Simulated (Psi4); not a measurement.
# SiH2 (SMILES [SiH2]) at wB97M-V/aug-cc-pVTZ

What is the vertical electron affinity of SiH2 at wB97M-V/aug-cc-pVTZ? 

The calculation is run with Psi4 1.11.

2 further runs of the same task are left out: 2 set aside as unsound or not needed.

**What is known from experiment.**

Silylene is a bent molecule with a singlet ground state, in which silicon keeps a lone pair of largely s character and binds the two hydrogens mainly through its p orbitals, so that the H–Si–H angle lies close to a right angle. Reference works give this angle as 92.5° [1] and, for the effective r₀ structure, 92.1° [4]; the Si–H bond length is given as 0.1516 nm [1].

The compiled rotational constants of the ground vibrational level are A₀ = 8.096 cm⁻¹, B₀ = 7.021 cm⁻¹ and C₀ = 3.700 cm⁻¹ [4]. Zero-point motion lowers them slightly, by roughly 2% or less, from the constants of the static equilibrium geometry.

The lone pair also governs the lowest singlet excitation, Ã ¹B₁ ← X̃¹A₁, which promotes one of its electrons into the empty out-of-plane p orbital. Laser-induced fluorescence in silane or disilane plasmas uses excitation at 580 nm [5]. This wavelength pumps a single vibronic band, and is neither an absorption maximum nor a vertical excitation energy.

For the energy of forming the molecule from the elements, a reference work gives an enthalpy of 273 ± 2 kJ/mol for the singlet at 298 K [3]. Older compiled values are lower: kinetic work is quoted at 243, 248, 254 ± 5 and 256 ± 5 kJ/mol [1], and another compilation gives 245.2 ± 15 kJ/mol at 298 K [2]. Later work supports a value near 273 kJ/mol, which is therefore the one to set beside a calculation. The comparison requires the singlet state, since the triplet lies well above it. As compiled figures, these values suit a general check of structure and energetics better than a fine test of method.

Sources

[1] a printed reference work, on structures and heats of formation of silylenes
[2] a printed reference work, on heats of formation of free radicals
[3] a printed reference work, on enthalpies of formation of free radicals
[4] a printed reference work, on rotational constants and geometry of small molecules
[5] a printed reference work, on laser-induced fluorescence detection of plasma species

The runs below aren't set against these values.

**1. The molecule**

The species is SiH2 (3 atoms), meant as a singlet with charge 0. As SMILES, `[SiH2]`. The coordinates come from a PBE0-D4/def2-TZVP relaxation.

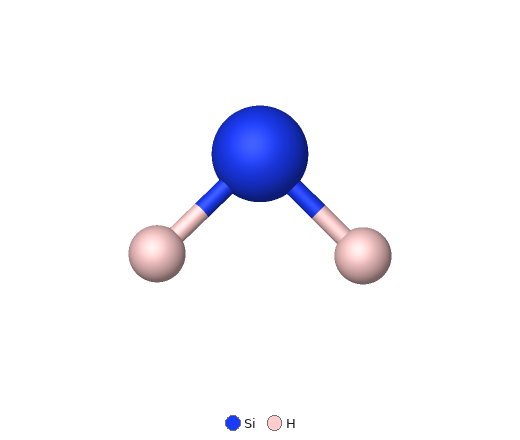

The structure, seen from a chosen angle (silicon blue, hydrogen pink).

**2. A single-point energy at wB97M-V/aug-cc-pVTZ**

job.dat

```
memory 2200 mb

molecule {
  0 1
  Si
  H 1 R2
  H 1 R3 2 A3

  R2 = 1.525397
  R3 = 1.525426
  A3 = 91.17418
  units angstrom
  symmetry c1
}

set basis aug-cc-pVTZ
set puream true
set e_convergence 1e-09
set d_convergence 1e-08
set scf_type pk
set dft_radial_points 99
set dft_spherical_points 590

E, wfn = energy("wb97m-v", return_wfn=True)
print_variables()
```

Run with:

```console
$ psi4 -i job.dat -o job.out -n 1
```

job.out:

```text
[...]
  Running in c1 symmetry.
[...]
  Nuclear repulsion =    9.956245088352896
[...]
  Multiplicity = 1
[...]
  Nalpha       = 8
  Nbeta        = 8
[...]
    Number of basis functions: 96
[...]
   @RKS iter   1:  -290.58036832143904   -5.14438e-01   1.97077e-03 DIIS/ADIIS
[...]
   @RKS iter   9:  -290.59234760653391   -2.33058e-12   3.01916e-09 DIIS
[...]
    Orbital Energies [Eh]
    ---------------------
    Doubly Occupied:
       1A    -66.443989     2A     -5.463197     3A     -3.782622
       4A     -3.774345     5A     -3.771917     6A     -0.615919
       7A     -0.418953     8A     -0.329435
[...]
  @RKS Final Energy:  -290.59234760653391
   => Energetics <=
    Nuclear Repulsion Energy =              9.9562450883528957
    One-Electron Energy =                -421.6996668375444983
    Two-Electron Energy =                 137.4027513413534507
    DFT Exchange-Correlation Energy =     -16.3197698954214232
    Empirical Dispersion Energy =           0.0000000000000000
    VV10 Nonlocal Energy =                  0.0680926967256764
    Total Energy =                       -290.5923476065339059
[...]
 Multipole Moments:
 ------------------------------------------------------------------------------------
     Multipole            Electronic (a.u.)      Nuclear  (a.u.)        Total (a.u.)
 ------------------------------------------------------------------------------------
 L = 1.  Multiply by 2.5417464519 to convert [e a0] to [Debye]
 Dipole X            :          1.3283215           -1.3325372           -0.0042156
 Dipole Y            :          1.3013196           -1.3054798           -0.0041602
 Dipole Z            :          0.0000000            0.0000000            0.0000000
 Magnitude           :                                                    0.0059227
[...]
```

Wall time 22 s (1 thread of Intel Xeon 6975P-C (Granite Rapids), shared host); peak memory 1.2 GiB.

**3. The doublet anion at the same level**

h2si.xyz

```xyz
3
H2Si
Si    -0.491200     0.468600    -0.213600
H      0.840300     0.578600     0.522500
H     -0.349100    -1.047200    -0.308900
```

calc.py

```python
import psi4

psi4.set_memory('2200 MB')
psi4.set_num_threads(1)
psi4.core.set_output_file('run.log', False)

with open('h2si.xyz') as f:
    atoms = ''.join(f.readlines()[2:])
geom = psi4.geometry('-1 2\n' + atoms + 'symmetry c1\nno_reorient\nno_com')

options = {'basis': 'aug-cc-pVTZ', 'reference': 'uks', 'puream': True, 'e_convergence': 1e-09, 'd_convergence': 1e-08, 'scf_type': 'pk', 'dft_radial_points': 99, 'dft_spherical_points': 590, 'maxiter': 100}
psi4.set_options(options)

E, wfn = psi4.energy('wb97m-v', molecule=geom, return_wfn=True)
print(f'total energy {E:.8f} hartree = {E * 27.211386:.5f} eV')
```

Run with:

```console
$ python calc.py
```

run.log:

```text
[...]
  Running in c1 symmetry.
[...]
  Nuclear repulsion =    9.956246036569164
[...]
  Multiplicity = 2
[...]
  Nalpha       = 9
  Nbeta        = 8
[...]
    Number of basis functions: 96
[...]
   @UKS iter   1:  -290.55480653559368   -4.88876e-01   3.30579e-03 DIIS/ADIIS
[...]
   @UKS iter  11:  -290.62772821112083   -3.73461e-11   5.75848e-09 DIIS
[...]
   @S^2 Observed:                7.530205127E-01
[...]
    Orbital Energies [Eh]
    ---------------------
    Alpha Occupied:
       1A    -66.180222     2A     -5.201236     3A     -3.519373
       4A     -3.514249     5A     -3.512138     6A     -0.389052
       7A     -0.195371     8A     -0.105630     9A     -0.030392
    Alpha Virtual:
      10A      0.131045    11A      0.157321    12A      0.164622
      13A      0.166768    14A      0.194358    15A      0.265487
      16A      0.273208    17A      0.279127    18A      0.287170
      19A      0.287265    20A      0.293591    21A      0.378503
      22A      0.394392    23A      0.403943    24A      0.407715
      25A      0.448318    26A      0.449590    27A      0.461646
[...]
  @UKS Final Energy:  -290.62772821112083
   => Energetics <=
    Nuclear Repulsion Energy =              9.9562460365691638
    One-Electron Energy =                -425.7281231894436928
    Two-Electron Energy =                 141.4523851279385553
    DFT Exchange-Correlation Energy =     -16.3787621284542979
    Empirical Dispersion Energy =           0.0000000000000000
    VV10 Nonlocal Energy =                  0.0705259422694471
    Total Energy =                       -290.6277282111208251
[...]
 Multipole Moments:
 ------------------------------------------------------------------------------------
     Multipole            Electronic (a.u.)      Nuclear  (a.u.)        Total (a.u.)
 ------------------------------------------------------------------------------------
 L = 1.  Multiply by 2.5417464519 to convert [e a0] to [Debye]
 Dipole X            :         12.9159498          -12.0670351            0.8489146
 Dipole Y            :        -12.3216538           11.5118336           -0.8098201
 Dipole Z            :          5.6165491           -5.2473915            0.3691575
 Magnitude           :                                                    1.2299358
[...]
```

The script printed:

```text
total energy -290.62772821 hartree = -7908.38329 eV
```

It took 32 s on 1 thread of Intel Xeon 6975P-C (Granite Rapids), shared host; peak memory 1.2 GiB.

**4. Outcome**

At wB97M-V/aug-cc-pVTZ:

| quantity | value |
| --- | --- |
| singlet SiH2: total energy | -290.59235 Eh |
| singlet SiH2: dipole moment | 0.02 D |
| singlet SiH2: HOMO energy | -8.96 eV |
| singlet SiH2: LUMO energy | -1.19 eV |
| singlet SiH2: HOMO–LUMO gap | 7.78 eV |
| doublet anion: total energy | -290.62773 Eh |
| doublet anion: HOMO energy (highest over α and β) | -0.83 eV |
| doublet anion: LUMO energy (lowest over α and β) | 3.52 eV |
| doublet anion: ⟨S²⟩ | 0.753 |
| vertical electron affinity (to the doublet anion) | 0.963 eV |

What this shows: At fixed nuclei the extra electron is bound by 0.96 eV (92.9 kJ/mol).
